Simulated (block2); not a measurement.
**CuF (fluorocopper) at DMRG/STO-6G (start occupation bias 0.3)**

Aim: a single-point energy of CuF (fluorocopper). 

Program for the calculation: block2 0.5.4.

6 further runs of the same task are left out: 6 that didn't finish.

**Experimental background.**

The values describe the isolated diatomic molecule, in its X ¹Σ⁺ ground state, and all come from reference works.

The equilibrium bond length is given as 1.745 Å [2] and 1.743 Å [3], both from spectroscopy. A third compilation has 1.749 Å [4], an old value that later measurements have replaced with one near 1.745 Å. The first two are equilibrium distances, so they can be set directly beside the minimum of a computed potential curve, to within a few thousandths of an ångström.

The harmonic stretching frequency is 621.55 cm⁻¹ in one compilation [2] and 622.65 cm⁻¹ for ⁶³Cu¹⁹F in another [3]. Both compare with a computed harmonic frequency, without an anharmonic correction; agreement closer than one or two cm⁻¹ carries no weight.

The bond energy is the least settled quantity. One source gives an experimental value of 103 kcal/mol [5], another 88 ± 10 kcal/mol [4]. The lower figure is old, and later measurements are higher, so 103 kcal/mol is the better reference, though only for a coarse check.

The first ionization energy is 10.15 ± 0.02 eV, from work of 1980 [1]. It is best compared with the difference in total energy between the cation and the neutral molecule, not with an orbital energy.

Sources

[1] a printed reference work, on gas-phase ionization energies and ion formation enthalpies
[2] a printed reference work, on spectroscopic constants of ground-state diatomic molecules
[3] a printed reference work, on spectroscopic constants of diatomic molecules
[4] a printed reference work, on bonding in diatomic transition metal molecules
[5] a printed reference work, on polar covalence and bond energies of gaseous halides

The runs below aren't set against these values.

### 1 Starting point

CuF: 2 atoms, total charge 0, spin state singlet. SMILES: `[F][Cu]`. The coordinates come from a PBE0-D4/def2-TZVP relaxation.

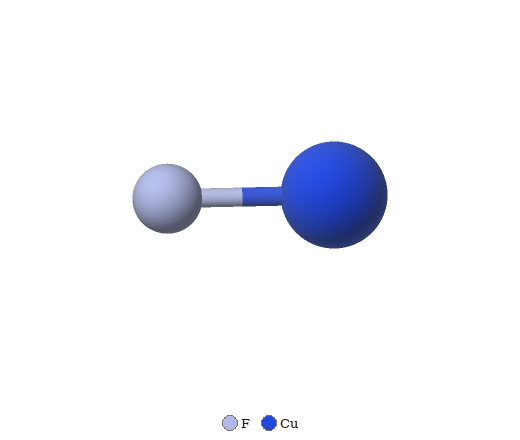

The structure, seen from a chosen angle (fluorine light blue, copper blue).

### 2 A single-point energy at DMRG/STO-6G (start occupation bias 0.3)

The input, integrals.py:

```python
from pyscf import ao2mo, gto, mcscf, mp, scf
from pyscf.tools import fcidump

mol = gto.M(atom="""
F      1.41920322    -0.50822294     0.71257793
Cu    -1.41920322     0.50822294    -0.71257793
""", basis="sto-6g", unit="bohr", charge=0, verbose=3)
print("basis functions         : %d" % (mol.nao))
mf = scf.RHF(mol)
mf.conv_tol = 1e-10
mf.max_cycle = 200
mf.kernel()
if not mf.converged:
    mf = mf.newton().run(mf.mo_coeff, mf.mo_occ)
print("E(SCF)                  : %.10f" % (mf.e_tot))
# natural orbitals of MP2 give a compact matrix product state
occ_no, mo = mcscf.addons.make_natural_orbitals(mp.MP2(mf, frozen=6).run())
mf.mo_coeff = mo
# write the integrals of the correlated orbitals
cas = mcscf.CASCI(mf, 17, 26)
h1, ecore = cas.get_h1eff()
fcidump.from_integrals("FCIDUMP", h1, cas.get_h2eff(), 17, 26, nuc=ecore, ms=0)
```

The input, block.conf:

```
sym c1
orbitals FCIDUMP
nelec 26
spin 0
irrep 1
occ 2 2 2 2 2 2 2 2 2 2 2 2 2 0 0 0 0
cbias 0.3
schedule
0 225 1E-08 1E-04
6 300 1E-08 1E-05
12 300 1E-09 0.0
end
maxiter 18
sweep_tol 1E-06
fiedler
mem 1g
num_thrds 1
prefix ./tmp
outputlevel 1
```

The run is started by

```
python integrals.py && block2main block.conf
```

The program printed:

```text
$ python integrals.py
basis functions         : 23
converged SCF energy = -1729.3511182777
E(SCF)                  : -1729.3511182777
E(RMP2) = -1729.44066297631  E_corr = -0.089544698613439
E(SCS-RMP2) = -1729.44330306812  E_corr = -0.092184790421926

$ block2main block.conf

********************************** INPUT START **********************************
sym                                                             c1
orbitals                                                   FCIDUMP
nelec                                                           26
spin                                                             0
irrep                                                            1
occ                              2 2 2 2 2 2 2 2 2 2 2 2 2 0 0 0 0
cbias                                                          0.3
maxiter                                                         18
sweep_tol                                                    1E-06
fiedler
mem                                                             1g
num_thrds                                                        1
prefix                                                       ./tmp
outputlevel                                                      1
schedule                  Sweep   0-   5 : Mmps =   225 Noise =    0.0001 DavTol =     1e-08
                          Sweep   6-  11 : Mmps =   300 Noise =     1e-05 DavTol =     1e-08
                          Sweep  12-  17 : Mmps =   300 Noise =         0 DavTol =     1e-09
********************************** INPUT END   **********************************

SPIN ADAPTED - REAL DOMAIN - DOUBLE PREC
qc mpo type =  QCTypes.Conventional
 UseMainStack = 0 MinDiskUsage = 1 MinMemUsage = 0 IBuf = 0 OBuf = 0
 FPCompression: prec = 1.00e-16 chunk = 1024
 IMain = 0 B / 66.8 MB DMain = 0 B / 343 MB ISeco = 0 B / 28.6 MB DSeco = 0 B / 515 MB
 OpenMP = 1 TBB = 0 BLIS = 0 MKL = NONE  SeqType = Tasked AlignType = None MKLIntLen = 4
 THREADING = 2 layers : Global | Operator BatchedGEMM
 NUMBER : Global = 1 Operator = 1 Quanta = 0 MKL = 1
 COMPLEX = 1 SINGLE-PREC = 1 KSYMM = 0
using fiedler reorder =  [10 11  2  9 14 13 12 15  8  1  4  5  0  6  7 16  3]
read integral finished 0.024828756926581264
integral sym error =            0
MinMPOMemUsage =  False
MPS =  CCRRRRRRRRRRRRRRR 0 2 < N=26 S=0 PG=0 >
GS INIT MPS BOND DIMS =       1     3    10    35   126   230   235   233   234   234   217   222   201   126    35    10     3     1
pre-mpo memory usage =  156 MB
build mpo start ...
build mpo finished ... Tread = 0.000 Twrite = 0.000 T = 0.032
simpl mpo start ...
simpl mpo finished ... Tread = 0.000 Twrite = 0.000 T = 0.113
GS MPO BOND DIMS =      22    29    40    55    74    97   124   155   155   124    97    74    55    40    29    22     1
build 1pdm mpo 0.2152629119809717
build identity mpo 0.2172329919412732
memory usage =  192 MB
para mpo finished 0.2181778319645673
env init finished 1.9276684690266848

Sweep =    0 | Direction =  forward | Bond dimension =  225 | Noise =  1.00e-04 | Dav threshold =  1.00e-08
Time elapsed =     67.614 | E =   -1729.5445590145 | DW = 5.66634e-09

Sweep =    1 | Direction = backward | Bond dimension =  225 | Noise =  1.00e-04 | Dav threshold =  1.00e-08
Time elapsed =    192.584 | E =   -1729.5529933219 | DE = -8.43e-03 | DW = 7.98712e-07

Sweep =    2 | Direction =  forward | Bond dimension =  225 | Noise =  1.00e-04 | Dav threshold =  1.00e-08
Time elapsed =    281.635 | E =   -1729.5530841988 | DE = -9.09e-05 | DW = 1.50492e-06

Sweep =    3 | Direction = backward | Bond dimension =  225 | Noise =  1.00e-04 | Dav threshold =  1.00e-08
Time elapsed =    329.643 | E =   -1729.5530945689 | DE = -1.04e-05 | DW = 1.97903e-06

Sweep =    4 | Direction =  forward | Bond dimension =  225 | Noise =  1.00e-04 | Dav threshold =  1.00e-08
Time elapsed =    355.720 | E =   -1729.5530947631 | DE = -1.94e-07 | DW = 1.82686e-06

Sweep =    5 | Direction = backward | Bond dimension =  225 | Noise =  1.00e-04 | Dav threshold =  1.00e-08
Time elapsed =    376.009 | E =   -1729.5530956822 | DE = -9.19e-07 | DW = 1.97026e-06

Sweep =    6 | Direction =  forward | Bond dimension =  300 | Noise =  1.00e-05 | Dav threshold =  1.00e-08
Time elapsed =    406.994 | E =   -1729.5531001430 | DE = -4.46e-06 | DW = 3.25967e-07

Sweep =    7 | Direction = backward | Bond dimension =  300 | Noise =  1.00e-05 | Dav threshold =  1.00e-08
Time elapsed =    444.156 | E =   -1729.5531020136 | DE = -1.87e-06 | DW = 4.00454e-07

Sweep =    8 | Direction =  forward | Bond dimension =  300 | Noise =  1.00e-05 | Dav threshold =  1.00e-08
Time elapsed =    477.661 | E =   -1729.5531020534 | DE = -3.99e-08 | DW = 3.79969e-07

Sweep =    9 | Direction = backward | Bond dimension =  300 | Noise =  1.00e-05 | Dav threshold =  1.00e-08
Time elapsed =    512.209 | E =   -1729.5531021389 | DE = -8.54e-08 | DW = 4.02815e-07

Sweep =   10 | Direction =  forward | Bond dimension =  300 | Noise =  1.00e-05 | Dav threshold =  1.00e-08
Time elapsed =    545.138 | E =   -1729.5531021433 | DE = -4.37e-09 | DW = 3.80225e-07

Sweep =   11 | Direction = backward | Bond dimension =  300 | Noise =  1.00e-05 | Dav threshold =  1.00e-08
Time elapsed =    579.805 | E =   -1729.5531021556 | DE = -1.23e-08 | DW = 4.02805e-07

Sweep =   12 | Direction =  forward | Bond dimension =  300 | Noise =  0.00e+00 | Dav threshold =  1.00e-09
Time elapsed =    686.931 | E =   -1729.5531022065 | DE = -5.09e-08 | DW = 3.04738e-07

Final canonical form =  LLLLLLLLLLLLLLLLC 15
DMRG Energy = -1729.553102206466065
```

It took 12 min on 1 thread of Arm Neoverse V1, shared host; peak memory 0.53 GiB.

### 3 What came out

At DMRG/STO-6G (start occupation bias 0.3), 6 core orbitals frozen:

| quantity | value |
| --- | --- |
| total energy | -1729.55310 Eh |
